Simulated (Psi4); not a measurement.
# wB97X/def2-SVP (core potential) run of SnCl4 (tin tetrachloride)

What is the energy change on altering one bond length of SnCl4 (tin tetrachloride) at wB97X/def2-SVP (core potential)? 

The results are computed with Psi4 1.11.

1 further run of the same task is left out (it didn't finish).

**Experimental background.**

Photoelectron spectroscopy of the gas gives a vertical ionisation energy of 12.13 ± 0.02 eV for the 1t₁ orbital, which is a chlorine lone-pair level by symmetry, and an adiabatic value of 11.88 ± 0.05 eV [1]. The vertical energies of the deeper 2t₂ and 2a₁ orbitals are 14.29 ± 0.01 and 17.36 ± 0.05 eV [1]. The vertical values correspond to a cation held at the geometry of the neutral molecule, the adiabatic one to a relaxed cation.

Vibrational spectroscopy of the gas places the symmetric stretch ν₁ (A₁) at 369.1 cm⁻¹ and the antisymmetric stretch ν₃ (F₂) at 408.2 cm⁻¹, with the bends ν₂ (E) at 95.2 cm⁻¹ and ν₄ (F₂) at 126.1 cm⁻¹ [4]. Anharmonicity puts observed stretching fundamentals slightly below harmonic wavenumbers. The choice of chlorine isotope matters more: only chlorine moves in ν₁, so replacing all ³⁵Cl by ³⁷Cl lowers it by about 10 cm⁻¹.

Gas-phase structural work gives an Sn–Cl bond length of 2.281 Å [2], which fixes the whole geometry of the tetrahedral molecule. Vibrational averaging tends to make a measured bond length slightly longer than the equilibrium distance found by minimising the energy.

Compiled thermochemistry gives a standard enthalpy of formation from the elements of −471.5 kJ/mol [3]. This refers to the gaseous molecule and not to the liquid, the usual form of the compound at room temperature, whose enthalpy of formation is more negative.

Sources

[1] a printed reference work, on photoelectron ionization energies of small inorganic molecules
[2] a printed reference work, on bond lengths and angles of gas-phase molecules
[3] a printed reference work, on standard thermochemical data of inorganic compounds
[4] a printed reference work, on vibrational frequencies of tetrahedral halogeno compounds

The runs below aren't set against these values.

## Step 1: Starting point

SnCl4: 5 atoms, total charge 0, spin state singlet. As SMILES, `[Cl][Sn]([Cl])([Cl])[Cl]`. The coordinates come from a PBE0-D4/def2-TZVP relaxation.

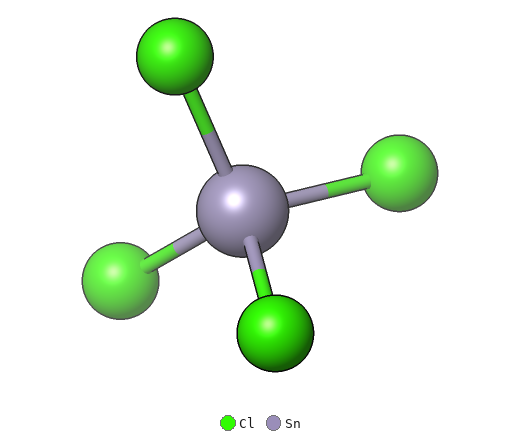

Viewed from a chosen angle; chlorine green, tin purple.

## Step 2: Energy and forces at wB97X/def2-SVP (core potential)

File cl4sn.in:

```
memory 2200 MB

molecule mol {
  Cl    -1.096620    -0.161700     2.000940
  Sn    -0.000010     0.000000    -0.000030
  Cl     1.898840    -1.273760     0.066050
  Cl    -1.361990    -0.748170    -1.678550
  Cl     0.559780     2.183620    -0.388420
  symmetry c1
}

set {
  basis def2-SVP
  puream true
  e_convergence 1e-09
  d_convergence 1e-08
  scf_type pk
  dft_radial_points 99
  dft_spherical_points 590
}

e_tot, wfn = gradient("wb97x", return_wfn=True)
oeprop(wfn, "MAYER_INDICES", "QUADRUPOLE", "DIPOLE", title="WB97X")
```

Started as:

```sh
$ psi4 -i cl4sn.in -o cl4sn.out -n 1
```

cl4sn.out:

```text
[...]
    !!!  WARNING: ECP capability is in beta. Please check occupations closely.  !!!
[...]
  Running in c1 symmetry.
[...]
  Nuclear repulsion =  591.733398551291884
[...]
  Multiplicity = 1
[...]
  Nalpha       = 45
  Nbeta        = 45
[...]
    Number of basis functions: 98
[...]
   @RKS iter   1: -2054.65723420649965   -1.40140e+00   3.63552e-03 ADIIS/DIIS
[...]
   @RKS iter  10: -2054.72902227041686   -4.04725e-11   8.07128e-09 DIIS
[...]
    Orbital Energies [Eh]
    ---------------------
    Doubly Occupied:
       1A   -101.498123     2A   -101.498054     3A   -101.498048
       4A   -101.498046     5A     -9.570814     6A     -9.570780
       7A     -9.570773     8A     -9.570771     9A     -7.337666
      10A     -7.337652    11A     -7.337646    12A     -7.337645
      13A     -7.329488    14A     -7.329486    15A     -7.329482
      16A     -7.329469    17A     -7.329467    18A     -7.329464
      19A     -7.329461    20A     -7.329460    21A     -5.314920
      22A     -3.664066    23A     -3.664065    24A     -3.664065
      25A     -1.255883    26A     -1.255881    27A     -1.255880
      28A     -1.248587    29A     -1.248586    30A     -0.993306
      31A     -0.954720    32A     -0.954712    33A     -0.954708
      34A     -0.654144    35A     -0.524173    36A     -0.524168
[...]
  @RKS Final Energy: -2054.72902227041686
   => Energetics <=
    Nuclear Repulsion Energy =            591.7333985512918844
    One-Electron Energy =               -4096.9206317378375388
    Two-Electron Energy =                1549.4549764850742122
    DFT Exchange-Correlation Energy =     -98.9967655689456194
    Empirical Dispersion Energy =           0.0000000000000000
    VV10 Nonlocal Energy =                  0.0000000000000000
    Total Energy =                      -2054.7290222704168627
[...]
  -Total Gradient:
     Atom            X                  Y                   Z
    ------   -----------------  -----------------  -----------------
       1        0.003581235688     0.000528183072    -0.006550681867
       2       -0.000007864330    -0.000001045510    -0.000028174704
       3       -0.006232358901     0.004161316517    -0.000211836622
       4        0.004464609724     0.002457785849     0.005514049675
       5       -0.001826723542    -0.007156392538     0.001283596843
[...]
 Multipole Moments:
 ------------------------------------------------------------------------------------
     Multipole            Electronic (a.u.)      Nuclear  (a.u.)        Total (a.u.)
 ------------------------------------------------------------------------------------
 L = 1.  Multiply by 2.5417464519 to convert [e a0] to [Debye]
 Dipole X            :         -0.0005427            0.0004616           -0.0000811
 Dipole Y            :          0.0000846           -0.0000923           -0.0000078
 Dipole Z            :         -0.0014451            0.0012924           -0.0001527
 Magnitude           :                                                    0.0001731
 L = 2.  Multiply by 1.3450342976 to convert [e a0^2] to [Debye ang]
 Quadrupole XX       :       -479.8090712          423.5324527          -56.2766184
 Quadrupole XY       :         -0.0000710            0.0002354            0.0001644
[...]
```

Run time: 17 s. Hardware: 1 thread of Intel Xeon 6975P-C (Granite Rapids), shared host; peak memory 0.96 GiB.

## Step 3: The distorted shape, same level

File cl4sn.xyz:

```xyz
5
Cl4Sn
Cl    -0.415626     0.212387     2.840205
Sn     0.680984     0.374087     0.839235
Cl     2.579834    -0.899673     0.905315
Cl    -1.361990    -0.748170    -1.678550
Cl     1.240774     2.557707     0.450845
```

File job.py:

```python
import psi4

psi4.set_memory('2200 MB')
psi4.set_num_threads(1)
psi4.set_output_file('cl4sn.out', False)

with open('cl4sn.xyz') as f:
    atoms = ''.join(f.readlines()[2:])
geom = psi4.geometry('0 1\n' + atoms + 'symmetry c1\nno_reorient\nno_com')

options = {'basis': 'def2-SVP', 'reference': 'rks', 'puream': True, 'e_convergence': 1e-09, 'd_convergence': 1e-08, 'scf_type': 'pk', 'dft_radial_points': 99, 'dft_spherical_points': 590}
psi4.set_options(options)

result, w = psi4.gradient("WB97X", molecule=geom, return_wfn=True)
psi4.oeprop(w, "QUADRUPOLE", "MAYER_INDICES", "MULLIKEN_CHARGES")
print('gradient / Eh bohr^-1')
print(result.np.round(6))
print(f'energy = {w.energy():.10f} Eh')
for k, v in sorted(psi4.core.scalar_variables().items()):
    print(f'{k:45s} {v:18.10f}')
```

Started as:

```sh
$ python job.py
```

cl4sn.out, shortened:

```text
[...]
  Running in c1 symmetry.
[...]
  Nuclear repulsion =  537.359501363534491
[...]
  Multiplicity = 1
[...]
  Nalpha       = 45
  Nbeta        = 45
[...]
    Number of basis functions: 98
[...]
   @RKS iter   1: -2054.44142241962254   -1.56184e+00   4.63371e-03 ADIIS/DIIS
[...]
   @RKS iter  14: -2054.61906381596100   -1.40972e-11   7.17964e-09 DIIS
[...]
  @RKS Final Energy: -2054.61906381596100
   => Energetics <=
    Nuclear Repulsion Energy =            537.3595013635344912
    One-Electron Energy =               -3987.6757171951367127
    Two-Electron Energy =                1494.5982667362286520
    DFT Exchange-Correlation Energy =     -98.9011147205874721
    Empirical Dispersion Energy =           0.0000000000000000
    VV10 Nonlocal Energy =                  0.0000000000000000
    Total Energy =                      -2054.6190638159609989
[...]
  -Total Gradient:
     Atom            X                  Y                   Z
    ------   -----------------  -----------------  -----------------
       1        0.004943314390     0.001549654687    -0.002766255696
       2        0.027878651876     0.015322183902     0.034344941328
       3       -0.002977748165     0.004468747349     0.002340091214
       4       -0.030307605416    -0.016649305093    -0.037351261918
       5        0.000571579530    -0.004664931744     0.003540189286
[...]
 Multipole Moments:
 ------------------------------------------------------------------------------------
     Multipole            Electronic (a.u.)      Nuclear  (a.u.)        Total (a.u.)
 ------------------------------------------------------------------------------------
 L = 1.  Multiply by 2.5417464519 to convert [e a0] to [Debye]
 Dipole X            :        -92.9838386           93.9430327            0.9591941
 Dipole Y            :        -51.0780562           51.6049831            0.5269269
 Dipole Z            :       -114.5939679          115.7760080            1.1820402
 Magnitude           :                                                    1.6108768
 L = 2.  Multiply by 1.3450342976 to convert [e a0^2] to [Debye ang]
 Quadrupole XX       :       -713.5935504          657.0412642          -56.5522861
 Quadrupole XY       :       -129.0081626          128.2718959           -0.7362667
[...]
  Mulliken Charges: (a.u.)
   Center  Symbol    Alpha    Beta     Spin     Total
[...]
```

Standard output:

```text
gradient / Eh bohr^-1
[[ 0.004943  0.00155  -0.002766]
 [ 0.027879  0.015322  0.034345]
 [-0.002978  0.004469  0.00234 ]
 [-0.030308 -0.016649 -0.037351]
 [ 0.000572 -0.004665  0.00354 ]]
energy = -2054.6190638160 Eh
CURRENT ENERGY                                  -2054.6190638160
CURRENT REFERENCE ENERGY                        -2054.6190638160
DD SOLVATION ENERGY                                 0.0000000000
DFT FUNCTIONAL TOTAL ENERGY                     -2054.6190638160
DFT TOTAL ENERGY                                -2054.6190638160
DFT VV10 ENERGY                                     0.0000000000
DFT XC ENERGY                                     -98.9011147206
GRID ELECTRONS ALPHA                               45.0000002178
GRID ELECTRONS BETA                                45.0000002178
GRID ELECTRONS TOTAL                               90.0000004356
NUCLEAR REPULSION ENERGY                          537.3595013635
ONE-ELECTRON ENERGY                             -3987.6757171951
PCM POLARIZATION ENERGY                             0.0000000000
PE ENERGY                                           0.0000000000
SCF ITERATION ENERGY                            -2054.6190638160
SCF ITERATIONS                                     14.0000000000
SCF TOTAL ENERGY                                -2054.6190638160
TWO-ELECTRON ENERGY                              1494.5982667362
XC GRID RADIAL POINTS                              99.0000000000
XC GRID SPHERICAL POINTS                          590.0000000000
XC GRID TOTAL POINTS                           272145.0000000000
```

Run time: 18 s. Hardware: 1 thread of Intel Xeon 6975P-C (Granite Rapids), shared host; peak memory 0.93 GiB.

## Step 4: Outcome

Level: wB97X/def2-SVP (core potential).

| quantity | value |
| --- | --- |
| first shape: total energy | -2054.72902 Eh |
| first shape: dipole moment | 0.00 D |
| first shape: HOMO energy | -12.07 eV |
| first shape: LUMO energy | -1.00 eV |
| first shape: HOMO–LUMO gap | 11.08 eV |
| first shape: largest force on an atom | 0.386 eV/Å |
| distorted shape: total energy | -2054.61906 Eh |
| distorted shape: dipole moment | 4.09 D |
| distorted shape: HOMO energy | -10.21 eV |
| distorted shape: LUMO energy | -3.86 eV |
| distorted shape: HOMO–LUMO gap | 6.36 eV |
| distorted shape: largest force on an atom | 2.617 eV/Å |
| energy change with the Sn2–Cl4 bond stretched from 2.287 to 3.431 Å | 2.992 eV |

With the Sn2–Cl4 bond stretched from 2.287 to 3.431 Å the energy rises by 2.99 eV (69 kcal/mol). The first shape isn't relaxed at this level, so the change isn't measured from a minimum. The largest force (first shape) is 0.39 eV/Å: the shape isn't a stationary point for this species at this level.
